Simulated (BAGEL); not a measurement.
# SiCl4 (silicon tetrachloride) at 3 levels

We compute a comparison of 3 runs (HF/3-21G, B3LYP/6-31G*, RI-MP2/STO-3G) of SiCl4 (silicon tetrachloride). 

The calculation is run with BAGEL 1.2.2.

1 further run of the same task is left out (set aside as unsound or not needed).

**Experimental background.**

Silicon tetrachloride is a tetrahedral molecule, described here mainly in the gas phase by values compiled in reference works, which serve for orientation rather than as fine tests. The Si–Cl bond length is 202.0 pm [5].

Photoelectron spectroscopy of the valence shell gives an adiabatic ionisation energy of 11.79 ± 0.01 eV for the 1t₁ orbital [1]. The vertical value for the same orbital is 12.12 ± 0.02 eV [1], which is 0.33 eV higher, so the two should not be interchanged in a comparison. Further vertical energies include 13.03 ± 0.03 eV for 3t₂, 15.27 ± 0.01 eV for 2t₂ and 18.10 ± 0.02 eV for 2a₁ [1].

In the core region, the Si 2p binding energy of the gas is 110.3 eV, also from photoelectron spectroscopy [7]. Spin–orbit coupling, absent from a scalar-relativistic calculation, places 2p₃/₂ roughly 0.2 eV below the weighted mean of the Si 2p level and 2p₁/₂ roughly 0.4 eV above it.

The compiled vibrational frequencies, which probably come from Raman spectra of the liquid, are 150 cm⁻¹ for the doubly degenerate bend, 221 cm⁻¹ for the triply degenerate bend and 424 cm⁻¹ for the symmetric stretch [8]. For the triply degenerate stretch the same compilation gives 608 cm⁻¹ [8], an older value that is low beside the usual gas-phase one near 620 cm⁻¹.

The enthalpy of formation of the gas from the elements is tabulated as −657.0 kJ/mol [2] and as −662.75 kJ/mol [3], a difference of 5.75 kJ/mol. An older compiled value at 298.15 K, −150 ± 1 kcal/mol [4], is about 30 to 35 kJ/mol less negative than these, well outside its stated uncertainty, and is doubtful.

The tabulated mean Si–Cl bond energy is 381 kJ/mol [6], which is low beside the mean of roughly 400 kJ/mol that follows from the first two formation enthalpies above. It is also well below the energy needed to remove the first chlorine atom from SiCl₄ and is not to be compared with a calculated first dissociation energy.

Sources

[1] a printed reference work, on photoelectron ionization energies of small inorganic molecules
[2] a printed reference work, on standard thermodynamic data of inorganic and organic substances
[3] a printed reference work, on thermochemical and exergy tables of inorganic chemicals
[4] a printed reference work, on thermodynamic tables of gaseous halides and elements
[5] a printed reference work, on bond lengths and angles of period 3 molecules
[6] a printed reference work, on properties and production of silicon halides
[7] a printed reference work, on core-level binding energies from photoelectron spectroscopy
[8] a printed reference work, on molecular constants of gaseous chlorine compounds

This is context; the session makes no direct comparison.

## 1. Starting point

The species is SiCl4 (5 atoms), meant as a singlet with charge 0. SMILES: `Cl[Si](Cl)(Cl)Cl`. The coordinates come from a PBE0-D4/def2-TZVP relaxation.

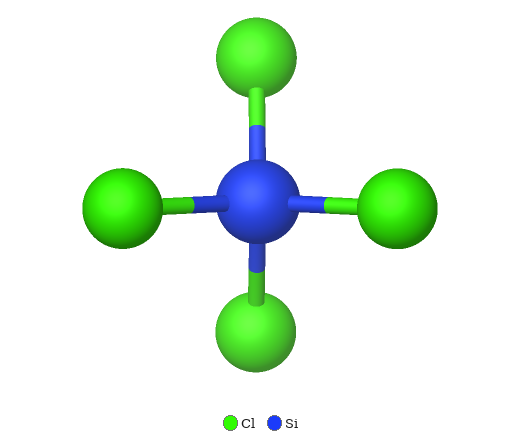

Viewed from a chosen angle; chlorine green, silicon blue.

## 2. The energy at HF/3-21G (run 1)

The input, hf.json:

```json
{ "bagel": [

{
  "title": "molecule",
  "basis": "3-21g",
  "df_basis": "qzvpp-jkfit",
  "angstrom": true,
  "geometry": [
    { "atom": "Cl", "xyz": [   -0.962600,   -0.087600,    1.762300 ] },
    { "atom": "Si", "xyz": [    0.010000,   -0.014700,   -0.008300 ] },
    { "atom": "Cl", "xyz": [    1.655400,   -1.185900,    0.078100 ] },
    { "atom": "Cl", "xyz": [   -1.212100,   -0.676900,   -1.476100 ] },
    { "atom": "Cl", "xyz": [    0.559300,    1.891400,   -0.397500 ] }
  ]
},
{
  "title": "hf",
  "df": false
},
{
  "title": "print",
  "file": "orbitals.molden",
  "orbitals": true
}

]}
```

The run is started by

```
$ BAGEL_NUM_THREADS=1 BAGEL hf.json > hf.out
```

Standard output:

```text
* using 1 threads per process

  ===============================================================
  ===============================================================

  *** Geometry ***

  { "atom" : "Cl", "xyz" : [     -1.819050,     -0.165540,      3.330264 ] },
  { "atom" : "Si", "xyz" : [      0.018897,     -0.027779,     -0.015685 ] },
  { "atom" : "Cl", "xyz" : [      3.128253,     -2.241026,      0.147588 ] },
  { "atom" : "Cl", "xyz" : [     -2.290537,     -1.279156,     -2.789425 ] },
  { "atom" : "Cl", "xyz" : [      1.056924,      3.574228,     -0.751166 ] },

  Number of auxiliary basis functions:      640

  Since a DF basis is specified, we compute 2- and 3-index integrals:
    o Being stored without compression. Storage requirement is 0.022 GB

  Number of basis functions:       65
  Number of electrons      :       82

    * METHOD: MOLECULE                             0.32

  *** RHF ***

  === Nuclear Repulsion ===
   527.1779773594

      * DIIS with orbital gradients will be used.

  === RHF iteration (3-21g) ===
      0      -2110.46254346          0.01921050           0.15
      1      -2116.49291149          0.01523805           0.15
      2      -2116.70680468          0.00375709           0.15
      3      -2116.72340929          0.00072659           0.15
      4      -2116.72403149          0.00013577           0.14
      5      -2116.72406149          0.00002912           0.14
      6      -2116.72406325          0.00000484           0.14
      7      -2116.72406330          0.00000171           0.13
      8      -2116.72406331          0.00000051           0.13
      9      -2116.72406331          0.00000014           0.13
     10      -2116.72406331          0.00000002           0.13
     11      -2116.72406331          0.00000001           0.12
    * SCF iteration converged.

    * Permanent dipole moment:
           (    0.000021,    -0.000178,    -0.000028) a.u.

    * METHOD: HF                                   1.79

    * METHOD: PRINT                                0.01

  ===============================================================
```

It took 2.3 s on 1 thread of Arm Neoverse V2, shared host; peak memory 0.081 GiB.

## 3. Energy and forces at B3LYP/6-31G(d) (density fitting with qzvpp-jkfit, Cartesian functions) (run 2)

The input, job.json:

```json
{ "bagel": [

{
  "title": "molecule",
  "basis": "6-31gs.json",
  "df_basis": "qzvpp-jkfit",
  "angstrom": true,
  "cartesian": true,
  "geometry": [
    { "atom": "Cl", "xyz": [      -0.962600,      -0.087600,       1.762300 ] },
    { "atom": "Si", "xyz": [       0.010000,      -0.014700,      -0.008300 ] },
    { "atom": "Cl", "xyz": [       1.655400,      -1.185900,       0.078100 ] },
    { "atom": "Cl", "xyz": [      -1.212100,      -0.676900,      -1.476100 ] },
    { "atom": "Cl", "xyz": [       0.559300,       1.891400,      -0.397500 ] }
  ]
},

{
  "title": "force",
  "method": [
    {
      "title": "ks",
      "xc_func": "b3lyp"
    }
  ]
}

]}
```

The basis set 6-31G* is read from a file made from the Basis Set Exchange's data (not shown).

The run is started by

```
$ BAGEL_NUM_THREADS=1 BAGEL job.json > job.out
```

Standard output:

```text
* using 1 threads per process

  ===============================================================
  ===============================================================

  Cartesian basis functions are used
  *** Geometry ***

  { "atom" : "Cl", "xyz" : [     -1.819050,     -0.165540,      3.330264 ] },
  { "atom" : "Si", "xyz" : [      0.018897,     -0.027779,     -0.015685 ] },
  { "atom" : "Cl", "xyz" : [      3.128253,     -2.241026,      0.147588 ] },
  { "atom" : "Cl", "xyz" : [     -2.290537,     -1.279156,     -2.789425 ] },
  { "atom" : "Cl", "xyz" : [      1.056924,      3.574228,     -0.751166 ] },

  Number of auxiliary basis functions:      775

  Since a DF basis is specified, we compute 2- and 3-index integrals:
    o Being stored without compression. Storage requirement is 0.056 GB

  Number of basis functions:       95
  Number of electrons      :       82

    * METHOD: MOLECULE                             0.66

  The gradients will be computed analytically.

  *** Kohn-Sham DFT ***

    * Removing 10237 points whose weight is below 1.00e-10
    * Grid points: 64293

  === Nuclear Repulsion ===
   527.1779773594

       - DIIS with orbital gradients will be used.

  === KS iteration (b3lyp / 6-31gs.json) ===
      0      -2085.97430776          0.10871406           0.62
      1      -2110.54934976          0.09717318           0.62
      2      -2097.84926291          0.11873403           0.61
[... 12 lines of this table left out ...]
     15      -2130.47173818          0.00000000           0.62
    * SCF iteration converged.

    * Permanent dipole moment:
           (    0.000052,    -0.000154,    -0.000079) a.u.

  * Nuclear energy gradient

    o Atom   0
        x          0.0055430853
        y          0.0004128160
        z         -0.0100934346
    o Atom   1
        x         -0.0000039215
        y          0.0000123802
        z          0.0000104092
    o Atom   2
        x         -0.0093621143
        y          0.0066564920
        z         -0.0004695342
    o Atom   3
        x          0.0069536697
        y          0.0037672869
        z          0.0083559323
    o Atom   4
        x         -0.0031246598
        y         -0.0108455724
        z          0.0022156523
  * Gradient computed with                              6.34

    * METHOD: FORCE                               16.40

  ===============================================================
```

It took 17 s on 1 thread of Arm Neoverse V2, shared host; peak memory 0.95 GiB.

## 4. Energy and gradient at RI-MP2/STO-3G (density fitting with qzvpp-jkfit, cc-pv5z-ri for correlation) (run 3)

The input, input.json:

```json
{ "bagel" : [

{
  "title" : "molecule",
  "basis" : "sto-3g",
  "df_basis" : "qzvpp-jkfit",
  "angstrom" : "false",
  "geometry" : [
    { "atom" : "Cl", "xyz" : [ -1.81905037, -0.16554001,  3.33026435 ] },
    { "atom" : "Si", "xyz" : [  0.01889726, -0.02777897, -0.01568473 ] },
    { "atom" : "Cl", "xyz" : [  3.12825263, -2.24102621,  0.14758761 ] },
    { "atom" : "Cl", "xyz" : [ -2.29053704, -1.27915561, -2.78942473 ] },
    { "atom" : "Cl", "xyz" : [  1.05692382,  3.57422799, -0.75116613 ] }
  ]
},
{
  "title" : "force",
  "method" : [
    { "title" : "mp2", "ncore" : 25, "aux_basis" : "cc-pv5z-ri" }
  ]
}

]}
```

The run is started by

```
$ BAGEL_NUM_THREADS=1 BAGEL input.json > input.out
```

Standard output:

```text
* using 1 threads per process

  ===============================================================
  ===============================================================

  *** Geometry ***

  { "atom" : "Cl", "xyz" : [     -1.819050,     -0.165540,      3.330264 ] },
  { "atom" : "Si", "xyz" : [      0.018897,     -0.027779,     -0.015685 ] },
  { "atom" : "Cl", "xyz" : [      3.128253,     -2.241026,      0.147588 ] },
  { "atom" : "Cl", "xyz" : [     -2.290537,     -1.279156,     -2.789425 ] },
  { "atom" : "Cl", "xyz" : [      1.056924,      3.574228,     -0.751166 ] },

  Number of auxiliary basis functions:      640

  Since a DF basis is specified, we compute 2- and 3-index integrals:
    o Being stored without compression. Storage requirement is 0.010 GB

[... 20 lines left out ...]
    * SCF iteration converged.
[... 1 line left out ...]
    * Permanent dipole moment:
[... 13 lines left out ...]
      MP2 correlation energy:   -0.0509267306
[... 1 line left out ...]
    * Permanent dipole moment: MP2 unrelaxed
[... 4 lines left out ...]
      0     0.00020510462411           0.01
      1     0.00003812481034           0.01
      2     0.00000353608036           0.01
      3     0.00000018223934           0.01
      4     0.00000002329535           0.01
      5     0.00000000100892           0.01

    * Permanent dipole moment: MP2 relaxed
           (    0.000006,    -0.000173,    -0.000009) a.u.

  * Nuclear energy gradient

    o Atom   0
        x          0.0173681416
        y          0.0012965610
        z         -0.0316189736
    o Atom   1
        x         -0.0000137951
        y          0.0000131578
        z          0.0000190148
    o Atom   2
        x         -0.0293582049
        y          0.0208930497
        z         -0.0015391304
    o Atom   3
        x          0.0218060534
        y          0.0118133387
        z          0.0261938909
    o Atom   4
        x         -0.0098021949
        y         -0.0340161071
        z          0.0069451983

    * METHOD: FORCE                                6.41

  ===============================================================
```

Wall time 6.9 s (1 thread of Arm Neoverse V2, shared host); peak memory 0.24 GiB.

## 5. The series

```
run                                                                         level  integral approximation  Cartesian functions   energy (Eh)  dipole moment (D)  wall time
  1                                                                      HF/3-21G                    none                   no  -2116.724063               0.00      2.3 s
  2          B3LYP/6-31G* (density fitting with qzvpp-jkfit, Cartesian functions)             qzvpp-jkfit                  yes  -2130.471738               0.00       17 s
  3  RI-MP2/STO-3G (density fitting with qzvpp-jkfit, cc-pv5z-ri for correlation)             qzvpp-jkfit                   no  -2104.174036               0.00      6.9 s
```

## 6. Results

| quantity | value |
| --- | --- |
| run 3: total energy | -2104.17404 Eh |
| run 3: dipole moment (of the density that the program reports) | 0.00 D |
| run 3: correlation energy (25 core orbitals frozen) | -50.9 mEh |
| run 3: largest force on an atom | 1.856 eV/Å |

**Reading.** In run 3 the basis is minimal, so the values are rough. All runs together took 27 s, the longest 17 s.
